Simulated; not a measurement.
# GeH3F (fluorogermane) at 6 levels

We compute a comparison of 6 runs (BLYP/STO-3G, UPBE/STO-3G, UPBE0/STO-3G, revPBE/STO-3G, BCCD(T)/STO-3G, CCSDT/STO-3G) of GeH3F (fluorogermane). 

The results are computed with an electronic-structure code.

59 further runs of the same task are left out: 11 that didn't finish, 48 set aside as unsound or not needed.

**What is known from experiment.**

Vibrational spectroscopy of the gas gives all six fundamentals of this C₃ᵥ molecule, here as compiled values. The Ge–H stretches lie at 2120.6 cm⁻¹ (ν₁, a₁) and 2131.8 cm⁻¹ (ν₄, e) [1]. The GeH₃ deformations follow at 859.0 cm⁻¹ (ν₂, a₁) and 874.2 cm⁻¹ (ν₅, e), the Ge–F stretch at 689.1 cm⁻¹ (ν₃, a₁) and the GeH₃ rock at 642.5 cm⁻¹ (ν₆, e) [1]. These are observed fundamentals, so they include anharmonicity. It matters most for the Ge–H stretches, where harmonic wavenumbers lie higher by very roughly 70 cm⁻¹.

Microwave and infrared spectroscopy together give a Ge–F bond length of 1.732 Å in the gas, also a compiled value [2]. Zero-point motion generally makes a bond length derived from rotational constants slightly longer than the equilibrium one, here by perhaps a few thousandths of an ångström.

Photoelectron spectroscopy of the gas gives a compiled vertical ionisation energy of 12.3 eV for the 2e orbital [3]. The label counts valence orbitals only, since an all-electron numbering would also include e orbitals of the germanium core. The matching calculated quantity is the energy difference between cation and neutral molecule, both at the neutral geometry; an adiabatic value would also include the relaxation of the cation.

Sources

[1] a printed reference work, on vibrational frequencies of small polyatomic molecules
[2] a printed reference work, on gas-phase molecular structures, bond lengths and angles
[3] a printed reference work, on photoelectron ionization energies of small inorganic molecules

The runs below aren't set against these values.

### Step 1. The structure to begin with

GeH3F: 5 atoms, total charge 0, spin state singlet. SMILES: `[F][GeH3]`. The H3–Ge2 distance was set to 1.917 Å, away from the relaxed value.

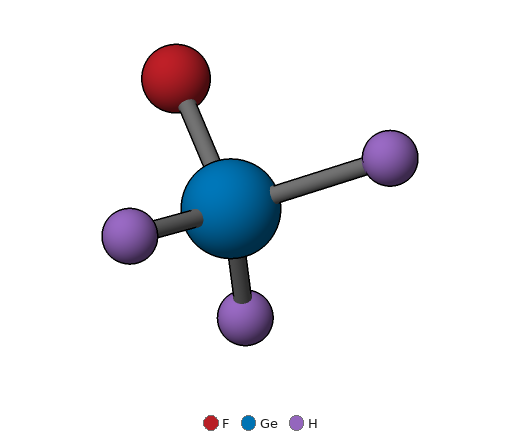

The structure, seen from a chosen angle (fluorine red, germanium blue, hydrogen purple).

### Step 2. The energy at BLYP/STO-3G (run 1)

Contents of job.yaml:

```yaml
basis:
  gaussian:
    orbitals: STO-3G
crystal:
  periodic: [false, false, false]
  atoms:
    - {symbol: F, position_ang: [-1.362221, 0.591908, 0.979338]}
    - {symbol: Ge, position_ang: [-0.247521, 0.076008, -0.255662]}
    - {symbol: H, position_ang: [1.331000, -0.512000, 0.658600]}
    - {symbol: H, position_ang: [-0.943521, -1.060392, -1.014062]}
    - {symbol: H, position_ang: [0.009379, 1.301208, -1.140962]}
hamiltonian:
  xc: {name: BLYP}
accuracy: high
```

The run is started by

```
$ dft run job.yaml --threads 1 --pin off --max-ram 2610MiB --events-out events.jsonl --progress --plain --runs-dir runs
```

Standard output:

```text
Warning: RAYON_NUM_THREADS=1 ignored (pool sized by the plan → 1); use --threads N
Functional definition: BLYP
  name "BLYP"
  parameter beta = 0.0042
  parameter a = 0.04918
  parameter b = 0.132
  parameter c = 0.2533
  parameter d = 0.349
  exchange = b88_x(beta = beta)
  correlation = lyp_c(a = a, b = b, c = c, d = d)
385 factors; integrals over basis functions are off by at most 4.3e-9 eV
mean field evaluation 1: about -58425.5757 eV, gradient 2.6e2 eV
mean field evaluation 2: about -58422.7253 eV, gradient 2.4e2 eV
mean field evaluation 4: about -58450.2275 eV, gradient 2.0e2 eV
mean field evaluation 8: about -58587.6599 eV, gradient 1.0e0 eV
mean field evaluation 16: about -58587.6070 eV, gradient 1.5e-5 eV
mean field -58587.60695972 eV, -2153.0548436634 hartree, gradient 1.3e-8 eV, S^2 0.000000; 0 other end points of the search recorded, 0 dependent functions left out
reference -58587.60699273 eV, -2153.0548448766 hartree; 22, 22 occupied and 4, 4 virtual orbitals, 385 factors
Total energy: -58587.60699273 eV, -2153.0548448766 hartree
```

It took 1.3 s on 1 thread of Arm Neoverse V1, shared host; peak memory 0.094 GiB.

### Step 3. The energy at UPBE/STO-3G (run 2)

Contents of in.yaml:

```yaml
crystal:
  periodic: [false, false, false]
  atoms:
    - {symbol: F, position_ang: [-1.362221, 0.591908, 0.979338]}
    - {symbol: Ge, position_ang: [-0.247521, 0.076008, -0.255662]}
    - {symbol: H, position_ang: [1.331000, -0.512000, 0.658600]}
    - {symbol: H, position_ang: [-0.943521, -1.060392, -1.014062]}
    - {symbol: H, position_ang: [0.009379, 1.301208, -1.140962]}
basis:
  gaussian: {orbitals: STO-3G}
magnetization: {spin_polarized: true}
hamiltonian: {xc: {name: PBE}}
accuracy: high
```

The run is started by

```
$ dft run in.yaml --threads 1 --pin off --max-ram 2610MiB --events-out events.jsonl --progress --plain --runs-dir runs
```

Standard output:

```text
Warning: RAYON_NUM_THREADS=1 ignored (pool sized by the plan → 1); use --threads N
Functional definition: PBE
  name "PBE"
  parameter kappa = 0.804
  parameter beta = 0.06672455060314922
  exchange = pbe_x(kappa = kappa, mu = beta*pi^2/3)
  correlation = pbe_c(beta = beta)
385 factors; integrals over basis functions are off by at most 4.3e-9 eV
mean field evaluation 1: about -58424.1888 eV, gradient 1.8e2 eV
mean field evaluation 2: about -58428.7525 eV, gradient 1.6e2 eV
mean field evaluation 4: about -58451.1638 eV, gradient 1.3e2 eV
mean field evaluation 8: about -58578.0185 eV, gradient 6.1e-1 eV
mean field evaluation 16: about -58577.9665 eV, gradient 2.3e-6 eV
mean field -58577.96650895 eV, -2152.7005636323 hartree, gradient 7.8e-9 eV, S^2 0.000000; 0 other end points of the search recorded, 0 dependent functions left out
reference -58577.96651058 eV, -2152.7005636921 hartree; 22, 22 occupied and 4, 4 virtual orbitals, 385 factors
Total energy: -58577.96651058 eV, -2152.7005636921 hartree
```

It took 2.1 s on 1 thread of Arm Neoverse V1, shared host; peak memory 0.13 GiB.

### Step 4. The energy at UPBE0/STO-3G (run 3)

Contents of molecule.yaml:

```yaml
crystal:
  periodic: [false, false, false]
  atoms:
    - {symbol: F, position_ang: [-1.362221, 0.591908, 0.979338]}
    - {symbol: Ge, position_ang: [-0.247521, 0.076008, -0.255662]}
    - {symbol: H, position_ang: [1.331000, -0.512000, 0.658600]}
    - {symbol: H, position_ang: [-0.943521, -1.060392, -1.014062]}
    - {symbol: H, position_ang: [0.009379, 1.301208, -1.140962]}
basis:
  gaussian: {orbitals: STO-3G}
accuracy: high
magnetization: {spin_polarized: true}
hamiltonian: {xc: {name: PBE0}}
```

The run is started by

```
$ dft run molecule.yaml --threads 1 --pin off --max-ram 2610MiB --events-out events.jsonl --progress --plain --runs-dir runs
```

Standard output:

```text
Warning: RAYON_NUM_THREADS=1 ignored (pool sized by the plan → 1); use --threads N
Functional definition: PBE0
  name "PBE0"
  parameter a = 0.25
  parameter kappa = 0.804
  parameter beta = 0.06672455060314922
  exchange = (1 - a)*pbe_x(kappa = kappa, mu = beta*pi^2/3) + a*exact_x
  correlation = pbe_c(beta = beta)
385 factors; integrals over basis functions are off by at most 4.3e-9 eV
mean field evaluation 1: about -58581.5285 eV, gradient 1.4e1 eV
mean field evaluation 2: about -58581.4695 eV, gradient 1.5e1 eV
mean field evaluation 4: about -58583.1420 eV, gradient 4.2e-1 eV
mean field evaluation 8: about -58583.1113 eV, gradient 3.3e-3 eV
mean field evaluation 16: about -58583.1113 eV, gradient 2.1e-8 eV
mean field -58583.11126393 eV, -2152.8896298905 hartree, gradient 2.1e-8 eV, S^2 0.000000; 0 other end points of the search recorded, 0 dependent functions left out
reference -58583.11126515 eV, -2152.8896299354 hartree; 22, 22 occupied and 4, 4 virtual orbitals, 385 factors
Total energy: -58583.11126515 eV, -2152.8896299354 hartree
```

It took 2.1 s on 1 thread of Arm Neoverse V1, shared host; peak memory 0.13 GiB.

Runs 4 to 5 aren't shown in full; the table further down has their settings and results.

### Step 5. The energy at CCSDT/STO-3G (run 6)

Contents of run.yaml:

```yaml
crystal:
  periodic: [false, false, false]
  atoms:
    - {symbol: F, position_ang: [-1.362221, 0.591908, 0.979338]}
    - {symbol: Ge, position_ang: [-0.247521, 0.076008, -0.255662]}
    - {symbol: H, position_ang: [1.331000, -0.512000, 0.658600]}
    - {symbol: H, position_ang: [-0.943521, -1.060392, -1.014062]}
    - {symbol: H, position_ang: [0.009379, 1.301208, -1.140962]}
basis:
  gaussian:
    orbitals: STO-3G
correlation:
  method: ccsdt
  frozen_orbitals: {F: 1, Ge: 9, H: 0}
scf:
  omitted_lower_state_checks: [cluster_reference, increment]
magnetization:
  spin_polarized: false
accuracy: high
```

The run is started by

```
$ dft run run.yaml --threads 1 --pin off --max-ram 2610MiB --events-out events.jsonl --progress --plain --runs-dir runs
```

Standard output:

```text
Warning: RAYON_NUM_THREADS=1 ignored (pool sized by the plan → 1); use --threads N
[... 11 lines left out ...]
10 core orbitals not correlated: weight in the atoms' cores, before any rotation towards them, 1.000 or more for the frozen orbitals, at most 0.000 for the correlated occupied ones
[... 27 lines left out ...]
Total energy: -58547.29778151 eV, -2151.5735086867 hartree
Checks for a lower state left out: cluster_reference, increment
```

It took 0.58 s on 1 thread of Arm Neoverse V1, shared host.

### Step 6. Overview of the runs

```tsv
run	level	frozen core orbitals	energy (Eh)	wall time
1	BLYP/STO-3G	–	-2153.054845	1.3 s
2	UPBE/STO-3G	–	-2152.700564	2.1 s
3	UPBE0/STO-3G	–	-2152.889630	2.1 s
4	revPBE/STO-3G	–	-2152.976311	1.3 s
5	BCCD(T)/STO-3G	10	-2151.572791	0.32 s
6	CCSDT/STO-3G	10	-2151.573509	0.58 s
```

### Step 7. Results

```
                                           quantity           value
                                run 6: total energy  -2151.57351 Eh
run 6: correlation energy (10 core orbitals frozen)       -95.5 mEh
                               run 6: T1 diagnostic           0.008
```

What this shows: Totals of different functionals can't be ranked against each other. In runs 1, 2, 3, 4, 5, 6 the basis is minimal, so the values are rough. All runs together took 7.8 s, the longest 2.1 s.
